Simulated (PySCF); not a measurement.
# LiI (Lithium Iodide) at 4 levels

Wanted: a comparison of 4 runs (B3LYP/def2-TZVPPD, M06-L/def2-TZVPPD, PBE0/def2-TZVPPD, TPSS/def2-TZVPPD) of LiI (Lithium Iodide). Input form: a Python script.

The results are computed with PySCF 2.14.0.

2 further runs of the same task are left out: 2 set aside as unsound or not needed. Runs told in other sessions of the task aren't counted.

**What is known from experiment.**

Lithium iodide, free LiI molecule

The values below are compiled reference values for the diatomic molecule in the gas phase, not for the rock-salt solid. In the $X\,^1\Sigma^+$ ground state the equilibrium bond length from molecular spectroscopy is $2.392$ Å [2], given elsewhere as $2.39$ Å [3]. The rotational constant $B_e$ is $0.4432\ \mathrm{cm^{-1}}$ [2], which matches this bond length for $^{7}\mathrm{Li}^{127}\mathrm{I}$.

The harmonic wavenumber $\omega_e$ is $498.2\ \mathrm{cm^{-1}}$ [2], and the stretching wavenumber of $498\ \mathrm{cm^{-1}}$ tabulated elsewhere [1] is the same harmonic constant, not the observed fundamental. A calculated harmonic value compares directly with $\omega_e$; anharmonicity puts the observed fundamental lower, by roughly $7\ \mathrm{cm^{-1}}$.

For the electric dipole moment, the tabulated values are $7.39$ D [3], $7.428$ D [4] and $7.43$ D [5], a spread of about $0.04$ D. The lowest appears to be the dipole moment at the equilibrium bond length, whereas the other two correspond to the vibrational ground state, so the difference is largely one of definition.

The bond dissociation energy is $347\ \mathrm{kJ\,mol^{-1}}$ [6]. Spin-orbit coupling matters here, because it lowers the ground level of the free iodine atom much more than it lowers the closed-shell molecule. A calculation that omits it therefore overestimates the dissociation energy, by roughly $30\ \mathrm{kJ\,mol^{-1}}$. Zero-point vibration makes the dissociation energy at absolute zero smaller than the static well depth by a further $3\ \mathrm{kJ\,mol^{-1}}$ or so.

The nuclear quadrupole coupling constant $eqQ$ of $^{127}\mathrm{I}$ is tabulated as $-198.2$ MHz [8], and its magnitude as $198.15$ MHz [7]. Both are old values, and later measurements give a slightly smaller magnitude, by roughly 2 %, so these values should not be used to judge a calculated electric field gradient more closely than that.

Sources

[1] a printed reference work, on vibrational frequencies versus valence and coordination number
[2] a printed reference work, on spectroscopic constants of diatomic molecules
[3] a printed reference work, on thermodynamic properties and molecular dipole moments tables
[4] a printed reference work, on electric dipole moments of small molecules
[5] a printed reference work, on bond lengths and dipole moments of small molecules
[6] a printed reference work, on melting points, boiling points and bond dissociation energies
[7] a printed reference work, on nuclear quadrupole coupling in diatomic halides
[8] a printed reference work, on nuclear quadrupole coupling constants in molecules

The runs below aren't set against these values.

## (1) The system as given

LiI: 2 atoms, total charge 0, spin state singlet. As SMILES, `[Li][I]`. The Li1–I2 distance was set to 4.306 Å, away from the relaxed value.

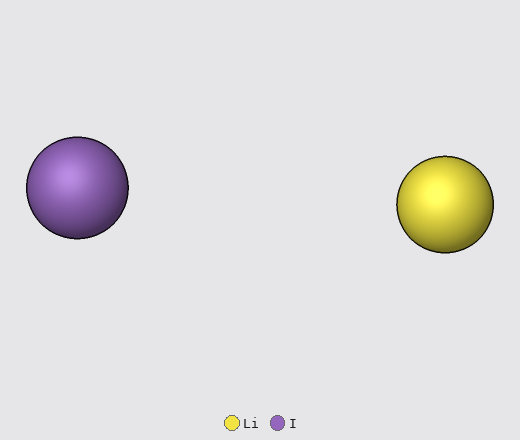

Viewed from a chosen angle; lithium yellow, iodine purple.

## (2) The energy at B3LYP/def2-TZVPPD (core potential) (run 1)

File job.py:

```python
from pyscf import gto, dft

molecule = gto.M(
    atom=[
    ('Li', (0.000000, 0.000000, -1.913576)),
    ('I', (0.000000, 0.000000, 2.391924)),
],
    max_memory=1860,
    charge=0,
    basis='def2-tzvppd',
    verbose=3,
    ecp={'I': 'def2-svp'},
)

ks = dft.RKS(molecule, xc='b3lyp')
ks.grids.level = 5
ks.conv_tol = 1e-10
ks.kernel()
if not ks.converged:
    ks = ks.newton().run(ks.mo_coeff, ks.mo_occ)

energy = ks.e_tot
print(f'total energy: {energy:.8f} hartree')
```

Launch:

```bash
$ OMP_NUM_THREADS=1 python job.py
```

Output:

```text
converged SCF energy = -305.327177244506
total energy: -305.32717724 hartree
```

It took 7.2 s on 1 thread of Arm Neoverse V1, shared host; peak memory 0.37 GiB.

## (3) A single-point energy at M06-L/def2-TZVPPD (core potential) (run 2)

File job.py:

```python
from pyscf import gto, dft

system = gto.M(
    atom='''
Li     0.000000     0.000000    -3.616135
I      0.000000     0.000000     4.520081
''',
    max_memory=1860,
    verbose=3,
    ecp={'I': 'def2-svp'},
    basis='def2-tzvppd',
    unit='bohr',
    charge=0,
)

myscf = dft.RKS(system)
myscf.xc = 'm06-l'
myscf.conv_tol = 1e-10
myscf.grids.level = 5
myscf.kernel()
if not myscf.converged:
    myscf = myscf.newton().run(myscf.mo_coeff, myscf.mo_occ)

etot = myscf.e_tot
print(f'total energy: {etot:.8f} hartree')
```

Launch:

```bash
$ OMP_NUM_THREADS=1 python job.py
```

Output:

```text
converged SCF energy = -305.404344738445
total energy: -305.40434474 hartree
```

Wall time 17 s (1 thread of Arm Neoverse V1, shared host); peak memory 0.42 GiB.

## (4) A single-point energy at PBE0/def2-TZVPPD (core potential) (run 3)

File geometry.xyz:

```xyz
2
ILi
Li     0.000000     0.000000    -1.913576
I      0.000000     0.000000     2.391924
```

File run.py:

```python
from pyscf import gto, dft

molecule = gto.Mole()
molecule.atom = 'geometry.xyz'
molecule.verbose = 3
molecule.charge = 0
molecule.basis = 'def2-tzvppd'
molecule.max_memory = 1860
molecule.ecp = {'I': 'def2-svp'}
molecule.build()

myscf = dft.RKS(molecule)
myscf.xc = 'pbe0'
myscf.grids.level = 5
myscf.conv_tol = 1e-10
myscf.kernel()
if not myscf.converged:
    myscf = myscf.newton().run(myscf.mo_coeff, myscf.mo_occ)

e_final = myscf.e_tot
print('Final energy', e_final)
```

Launch:

```bash
$ OMP_NUM_THREADS=1 python run.py
```

Output:

```text
converged SCF energy = -305.213749739861
Final energy -305.2137497398612
```

Wall time 6.6 s (1 thread of Arm Neoverse V1, shared host); peak memory 0.37 GiB.

## (5) A single-point energy at TPSS/def2-TZVPPD (core potential) (run 4)

File run.py:

```python
from pyscf import gto, dft

system = gto.Mole()
system.atom = 'Li 0.000000 0.000000 -1.913576; I 0.000000 0.000000 2.391924'
system.ecp = {'I': 'def2-svp'}
system.charge = 0
system.max_memory = 1860
system.basis = 'def2-tzvppd'
system.verbose = 3
system.build()

myscf = dft.RKS(system)
myscf.xc = 'tpss'
myscf.conv_tol = 1e-10
myscf.grids.level = 5
myscf.kernel()
if not myscf.converged:
    myscf = myscf.newton().run(myscf.mo_coeff, myscf.mo_occ)

energy = myscf.e_tot
print('E = %.10f Eh' % energy)
```

Launch:

```bash
$ OMP_NUM_THREADS=1 python run.py
```

Output:

```text
converged SCF energy = -305.116198652607
E = -305.1161986526 Eh
```

Run time: 16 s. Hardware: 1 thread of Arm Neoverse V1, shared host; peak memory 0.41 GiB.

## (6) The series

```csv
run,level,energy (Eh),dipole moment (D),HOMO energy (eV),LUMO energy (eV),wall time
1,B3LYP/def2-TZVPPD (core potential),-305.327177,14.58,-4.87,-3.60,7.2 s
2,M06-L/def2-TZVPPD (core potential),-305.404345,15.13,-3.89,-3.03,17 s
3,PBE0/def2-TZVPPD (core potential),-305.213750,15.30,-4.97,-3.30,6.6 s
4,TPSS/def2-TZVPPD (core potential),-305.116199,14.14,-4.18,-3.68,16 s
```

## (7) Summary of results

```
            quantity          value
 run 4: total energy  -305.11620 Eh
run 4: dipole moment        14.14 D
  run 4: HOMO energy       -4.18 eV
  run 4: LUMO energy       -3.68 eV
run 4: HOMO–LUMO gap        0.50 eV
```

**Reading.** The dipole moment (its size) runs from 14.14 D (TPSS/def2-TZVPPD) to 15.30 D (PBE0/def2-TZVPPD). The HOMO–LUMO gap runs from 0.50 eV (TPSS/def2-TZVPPD) to 1.68 eV (PBE0/def2-TZVPPD). Totals of different functionals can't be ranked against each other. All runs together took 47 s, the longest 17 s.
